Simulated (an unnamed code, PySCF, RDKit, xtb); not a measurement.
**Solving NaI, step by step**

Given the formula NaI and nothing else, which arrangement of the atoms is the most stable in the gas at 298.15 K, and what are its properties?

The funnel: GFN2-xTB relaxations, single points with a density functional, relaxations at r2SCAN-D4/def2-SVP, harmonic vibrations, and a last energy at a higher level. All values are calculated.

## (1) Drawing up candidates

A program enumerates the bonding patterns with one Lewis structure each (two rings at most, one unusual centre or charged pair), with their diastereomers. O–O, O–halogen and N–halogen bonds and N–N–N chains are not drawn. That gives 1 candidate.

```
label   SMILES     spin
 c137  [Na][I]  singlet
```

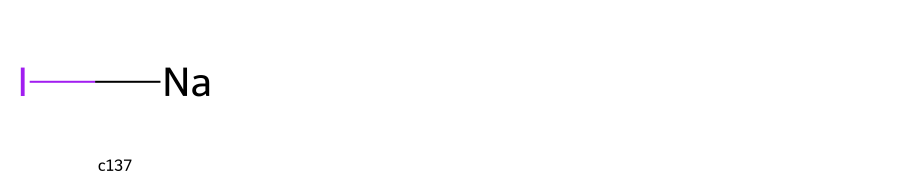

Structural formulas of the candidates.

Candidates are built by distance geometry, with a force field where one applies, in up to four conformers (letters a to d). 2 starts with atoms placed at random are added, to find patterns that the rules miss.

## (2) Cheap relaxation of all starts

All 3 starts are relaxed the same way. One of them, c997 (atoms placed at random), in full:

Contents of start.xyz:

```xyz
2
c997
I      0.099740    -0.353270     1.276850
Na    -0.393940     1.067540    -0.947400
```

Command:

```console
xtb start.xyz --gfn 2 --opt
```

Standard output, cut to the lines that bear on the results:

```text
* xtb version 6.7.1
[...]
          :  # basis functions                  14          :
[...]
          :  # electrons                         8          :
[...]
          :  Hamiltonian                  GFN2-xTB          :
[...]
          :  net charge                          0          :
          :  unpaired electrons                  0          :
[...]
   *** convergence criteria satisfied after 16 iterations ***
[...]
   *** GEOMETRY OPTIMIZATION CONVERGED AFTER 8 ITERATIONS ***
[...]
   *** convergence criteria satisfied after 3 iterations ***
[...]
         ::                     SUMMARY                     ::
         :::::::::::::::::::::::::::::::::::::::::::::::::::::
         :: total energy              -4.097347101448 Eh    ::
         :: gradient norm              0.000241900329 Eh/a0 ::
         :: HOMO-LUMO gap              2.177097119992 eV    ::
         ::.................................................::
         :: SCC energy                -4.103036746251 Eh    ::
         :: -> isotropic ES            0.061481200479 Eh    ::
         :: -> anisotropic ES          0.002382642774 Eh    ::
         :: -> anisotropic XC         -0.000702623363 Eh    ::
         :: -> dispersion             -0.000401561551 Eh    ::
         :: repulsion energy           0.005689644804 Eh    ::
         :: add. restraining           0.000000000000 Eh    ::
         :: total charge              -0.000000000000 e     ::
         :::::::::::::::::::::::::::::::::::::::::::::::::::::
[...]
         4        2.0000           -0.3532627              -9.6128 (HOMO)
         5                         -0.2732558              -7.4357 (LUMO)
[...]
          | TOTAL ENERGY               -4.097347101448 Eh   |
          | GRADIENT NORM               0.000241900329 Eh/α |
          | HOMO-LUMO GAP               2.177097119992 eV   |
           -------------------------------------------------
[...]
```

## (3) The minima found

3 of the 3 relaxations converged; 2 ended on a minimum already found. 1 distinct structure remains:

```
label             start  SMILES after     spin  energy (kcal/mol)
c137a  drawn and random       [Na][I]  singlet                0.0
```

## (4) Second filter: single points

A choice of the minima (the low ones first, few conformers of a pattern, up to a cap) and the lowest that fell apart get a single point at r2SCAN-D4/def2-SVP on the tight-binding geometry, and one at HF/STO-3G for comparison. The lowest singlets are also tried as triplets at the same geometry (label ending in t). The first, c137a:

Contents of input.yaml:

```yaml
crystal:
  periodic: [false, false, false]
  atoms:
    - {symbol: I, position_ang: [0.077395, -0.749786, 1.436963]}
    - {symbol: Na, position_ang: [-1.745662, -2.085435, -0.220204]}
basis:
  gaussian:
    orbitals: def2-SVP
magnetization:
  spin_polarized: false
hamiltonian:
  xc: {name: r2SCAN}
  dispersion: d4
scf:
  lower_state_search: "off"
```

Command:

```console
dft run input.yaml --threads 1 --pin off --max-ram 2610MiB --events-out events.jsonl --progress --plain --runs-dir runs
```

Standard output, cut to the lines that bear on the results:

```text
Warning: RAYON_NUM_THREADS=1 ignored (pool sized by the plan → 1); use --threads N
Functional definition: r2SCAN
  name "r2SCAN"
[...]
491 factors; their error is unknown
[...]
mean field -12519.78132131 eV, -460.0934773454 hartree, gradient 1.7e-7 eV, S^2 0.000000; 0 other end points of the search recorded, 0 dependent functions left out
reference -12519.78133292 eV, -460.0934777723 hartree; 18, 18 occupied and 23, 23 virtual orbitals, 491 factors
Total energy: -12519.78501206 eV, -460.0936129780 hartree
Checks for a lower state left out: stability, starts, cluster_reference, orbital_swaps, neighbouring_geometries, increment
```

Wall time 1.4 s (1 thread of Intel Xeon Platinum 8259CL at 2.50GHz (Skylake/Cascade Lake), shared host).

Relative energies in kcal/mol, each column from its lowest structure that stays in one piece:

```
 label   SMILES     spin  GFN2-xTB  HF/STO-3G  r2SCAN-D4/def2-SVP
 c137a  [Na][I]  singlet       0.0        0.0                 0.0
c137at  [Na][I]  triplet         –          –                85.0
```

(Part 1 of 3 ends here.)
